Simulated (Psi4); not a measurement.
**SnCl4 (tin tetrachloride): TPSS/def2-TZVPPD (density fitting, core potential, sweep point 5)**

Aim: the vertical ionisation energy of SnCl4 (tin tetrachloride) at TPSS/def2-TZVPPD (density fitting, core potential, sweep point 5), from 2 runs. 

Program for the calculation: Psi4 1.11.

7 further runs of the same task are left out: 6 that didn't finish, 1 set aside as unsound or not needed. Runs told in other sessions of the task aren't counted.

**Experimental background.**

Photoelectron spectroscopy of the gas gives a vertical ionisation energy of 12.13 ± 0.02 eV for the 1t₁ orbital, which is a chlorine lone-pair level by symmetry, and an adiabatic value of 11.88 ± 0.05 eV [1]. The vertical energies of the deeper 2t₂ and 2a₁ orbitals are 14.29 ± 0.01 and 17.36 ± 0.05 eV [1]. The vertical values correspond to a cation held at the geometry of the neutral molecule, the adiabatic one to a relaxed cation.

Vibrational spectroscopy of the gas places the symmetric stretch ν₁ (A₁) at 369.1 cm⁻¹ and the antisymmetric stretch ν₃ (F₂) at 408.2 cm⁻¹, with the bends ν₂ (E) at 95.2 cm⁻¹ and ν₄ (F₂) at 126.1 cm⁻¹ [4]. Anharmonicity puts observed stretching fundamentals slightly below harmonic wavenumbers. The choice of chlorine isotope matters more: only chlorine moves in ν₁, so replacing all ³⁵Cl by ³⁷Cl lowers it by about 10 cm⁻¹.

Gas-phase structural work gives an Sn–Cl bond length of 2.281 Å [2], which fixes the whole geometry of the tetrahedral molecule. Vibrational averaging tends to make a measured bond length slightly longer than the equilibrium distance found by minimising the energy.

Compiled thermochemistry gives a standard enthalpy of formation from the elements of −471.5 kJ/mol [3]. This refers to the gaseous molecule and not to the liquid, the usual form of the compound at room temperature, whose enthalpy of formation is more negative.

Sources

[1] a printed reference work, on photoelectron ionization energies of small inorganic molecules
[2] a printed reference work, on bond lengths and angles of gas-phase molecules
[3] a printed reference work, on standard thermochemical data of inorganic compounds
[4] a printed reference work, on vibrational frequencies of tetrahedral halogeno compounds

This is context; the session makes no direct comparison.

### Step 1. The system as given

SnCl4: 5 atoms, total charge 0, spin state singlet. As SMILES, `[Cl][Sn]([Cl])([Cl])[Cl]`. The shape is that of a PBE0-D4/def2-TZVP optimisation.

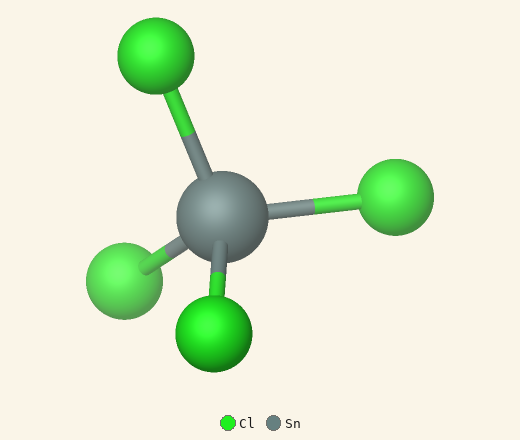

Viewed from a chosen angle; chlorine green, tin teal.

### Step 2. A single-point energy at TPSS/def2-TZVPPD (density fitting, core potential, sweep point 5)

File calc.py:

```python
import psi4

psi4.set_memory(1600000000)
psi4.set_num_threads(1)
psi4.core.set_output_file('output.dat', False)

mol = psi4.geometry("""
0 1
Cl    -2.07231146    -0.30556871     3.78122859
Sn    -0.00001890     0.00000000    -0.00005669
Cl     3.58828755    -2.40705755     0.12481641
Cl    -2.57378808    -1.41383639    -3.17199979
Cl     1.05783089     4.12644376    -0.73400742
units au
symmetry c1
""")

psi4.set_options({
    'basis': 'def2-TZVPPD',
    'puream': True,
    'scf_type': 'df',
    'dft_radial_points': 99,
    'dft_spherical_points': 590,
})

E, wfn = psi4.energy("tpss", molecule=mol, return_wfn=True)
print(f'total energy {E:.8f} hartree = {E * 27.211386:.5f} eV')
```

Run with:

```
python calc.py
```

output.dat, cut to the lines that bear on the results:

```text
[...]
    !!!  WARNING: ECP capability is in beta. Please check occupations closely.  !!!
[...]
  Running in c1 symmetry.
[...]
  Nuclear repulsion =  591.733399093361641
[...]
  Multiplicity = 1
[...]
  Nalpha       = 45
  Nbeta        = 45
[...]
    Number of basis functions: 260
[...]
   @DF-RKS iter   1: -2054.66357402353742   -3.09612e-01   4.73153e-03 DIIS/ADIIS
[...]
   @DF-RKS iter   9: -2055.33707826951650   -6.60589e-08   1.44938e-07 DIIS
[...]
    Orbital Energies [Eh]
    ---------------------
    Doubly Occupied:
       1A   -101.015372     2A   -101.015366     3A   -101.015364
       4A   -101.015362     5A     -9.266178     6A     -9.266170
       7A     -9.266168     8A     -9.266166     9A     -7.043666
      10A     -7.043659    11A     -7.043658    12A     -7.043653
      13A     -7.036388    14A     -7.036384    15A     -7.036380
      16A     -7.036377    17A     -7.036377    18A     -7.036375
      19A     -7.036375    20A     -7.036374    21A     -5.021084
      22A     -3.393020    23A     -3.393020    24A     -3.393019
      25A     -1.041573    26A     -1.041571    27A     -1.041570
      28A     -1.035312    29A     -1.035312    30A     -0.805395
      31A     -0.774090    32A     -0.774082    33A     -0.774080
      34A     -0.502499    35A     -0.388150    36A     -0.388145
[...]
  @DF-RKS Final Energy: -2055.33707826951650
   => Energetics <=
    Nuclear Repulsion Energy =            591.7333990933616406
    One-Electron Energy =               -4098.2258961399675172
    Two-Electron Energy =                1582.3578218946913694
    DFT Exchange-Correlation Energy =    -131.2024031176019037
    Empirical Dispersion Energy =           0.0000000000000000
    VV10 Nonlocal Energy =                  0.0000000000000000
    Total Energy =                      -2055.3370782695164962
[...]
 Multipole Moments:
 ------------------------------------------------------------------------------------
     Multipole            Electronic (a.u.)      Nuclear  (a.u.)        Total (a.u.)
 ------------------------------------------------------------------------------------
 L = 1.  Multiply by 2.5417464519 to convert [e a0] to [Debye]
 Dipole X            :         -0.0004853            0.0004616           -0.0000237
 Dipole Y            :          0.0001227           -0.0000923            0.0000304
 Dipole Z            :         -0.0014783            0.0012923           -0.0001859
 Magnitude           :                                                    0.0001899
[...]
```

The script printed:

```text
total energy -2055.33707827 hartree = -55928.57060 eV
```

Run time: 52 s. Hardware: 1 thread of Intel Xeon 6975P-C (Granite Rapids), shared host; peak memory 1.3 GiB.

### Step 3. The doublet cation at the same level

File calc.py:

```python
import psi4

psi4.set_memory('1600 MB')
psi4.set_num_threads(1)
psi4.core.set_output_file('run.log', False)

geom = psi4.geometry("""
1 2
Cl    -2.07231146    -0.30556871     3.78122859
Sn    -0.00001890     0.00000000    -0.00005669
Cl     3.58828755    -2.40705755     0.12481641
Cl    -2.57378808    -1.41383639    -3.17199979
Cl     1.05783089     4.12644376    -0.73400742
units bohr
symmetry c1
""")

psi4.set_options({
    'basis': 'def2-TZVPPD',
    'reference': 'uks',
    'puream': True,
    'scf_type': 'df',
    'dft_radial_points': 99,
    'dft_spherical_points': 590,
    'maxiter': 100,
})

E, wfn = psi4.energy('tpss', return_wfn=True)
print('E =', round(E, 9))
for k, v in sorted(psi4.core.scalar_variables().items()):
    print(f'{k:45s} {v:18.10f}')
```

Run with:

```
python calc.py
```

run.log, cut to the lines that bear on the results:

```text
[...]
    !!!  WARNING: ECP capability is in beta. Please check occupations closely.  !!!
[...]
  Running in c1 symmetry.
[...]
  Nuclear repulsion =  591.733399093361641
[...]
  Multiplicity = 2
[...]
  Nalpha       = 45
  Nbeta        = 44
[...]
    Number of basis functions: 260
[...]
   @DF-UKS iter   1: -2054.33795915976543    1.60027e-02   4.45202e-03 ADIIS/DIIS
[...]
   @DF-UKS iter  31: -2054.93300730095871   -2.22815e-07   9.79354e-07 DIIS
[...]
   @S^2 Observed:                7.518304681E-01
[...]
  @DF-UKS Final Energy: -2054.93300730095871
   => Energetics <=
    Nuclear Repulsion Energy =            591.7333990933616406
    One-Electron Energy =               -4080.0741795934272886
    Two-Electron Energy =                1564.2688810807626396
    DFT Exchange-Correlation Energy =    -130.8611078816559257
    Empirical Dispersion Energy =           0.0000000000000000
    VV10 Nonlocal Energy =                  0.0000000000000000
    Total Energy =                      -2054.9330073009587068
  UHF NO Occupations:
  HONO-2 :   43  A 1.9997834
  HONO-1 :   44  A 1.9997833
[...]
 Multipole Moments:
 ------------------------------------------------------------------------------------
     Multipole            Electronic (a.u.)      Nuclear  (a.u.)        Total (a.u.)
 ------------------------------------------------------------------------------------
 L = 1.  Multiply by 2.5417464519 to convert [e a0] to [Debye]
 Dipole X            :         -0.0018792            0.0004616           -0.0014176
 Dipole Y            :         -0.0012497           -0.0000923           -0.0013420
 Dipole Z            :         -0.0002173            0.0012923            0.0010750
 Magnitude           :                                                    0.0022285
[...]
```

On the terminal:

```text
E = -2054.933007301
CURRENT ENERGY                                  -2054.9330073010
CURRENT REFERENCE ENERGY                        -2054.9330073010
DD SOLVATION ENERGY                                 0.0000000000
DFT FUNCTIONAL TOTAL ENERGY                     -2054.9330073010
DFT TOTAL ENERGY                                -2054.9330073010
DFT VV10 ENERGY                                     0.0000000000
DFT XC ENERGY                                    -130.8611078817
GRID ELECTRONS ALPHA                               45.0000004355
GRID ELECTRONS BETA                                44.0000004279
GRID ELECTRONS TOTAL                               89.0000008634
NUCLEAR REPULSION ENERGY                          591.7333990934
ONE-ELECTRON ENERGY                             -4080.0741795934
PCM POLARIZATION ENERGY                             0.0000000000
PE ENERGY                                           0.0000000000
SCF ITERATION ENERGY                            -2054.9330073010
SCF ITERATIONS                                     31.0000000000
SCF TOTAL ENERGY                                -2054.9330073010
TWO-ELECTRON ENERGY                              1564.2688810808
XC GRID RADIAL POINTS                              99.0000000000
XC GRID SPHERICAL POINTS                          590.0000000000
XC GRID TOTAL POINTS                           280196.0000000000
```

It took 4.4 min on 1 thread of Intel Xeon 6975P-C (Granite Rapids), shared host; peak memory 1.3 GiB.

### Step 4. Summary of results

At TPSS/def2-TZVPPD (density fitting, core potential, sweep point 5):

| quantity | value |
| --- | --- |
| singlet SnCl4: total energy | -2055.33708 Eh |
| singlet SnCl4: dipole moment | 0.00 D |
| singlet SnCl4: HOMO energy | -8.47 eV |
| singlet SnCl4: LUMO energy | -4.03 eV |
| singlet SnCl4: HOMO–LUMO gap | 4.44 eV |
| doublet cation: total energy | -2054.93301 Eh |
| doublet cation: HOMO energy (highest over α and β) | -13.61 eV |
| doublet cation: LUMO energy (lowest over α and β) | -13.53 eV |
| doublet cation: ⟨S²⟩ | 0.752 |
| vertical ionisation energy (to the doublet cation) | 10.995 eV |

Removing an electron at fixed nuclei costs 11.00 eV (1061 kJ/mol). −ε(HOMO) before ionisation, 8.47 eV, is 2.52 eV below this ionisation energy.
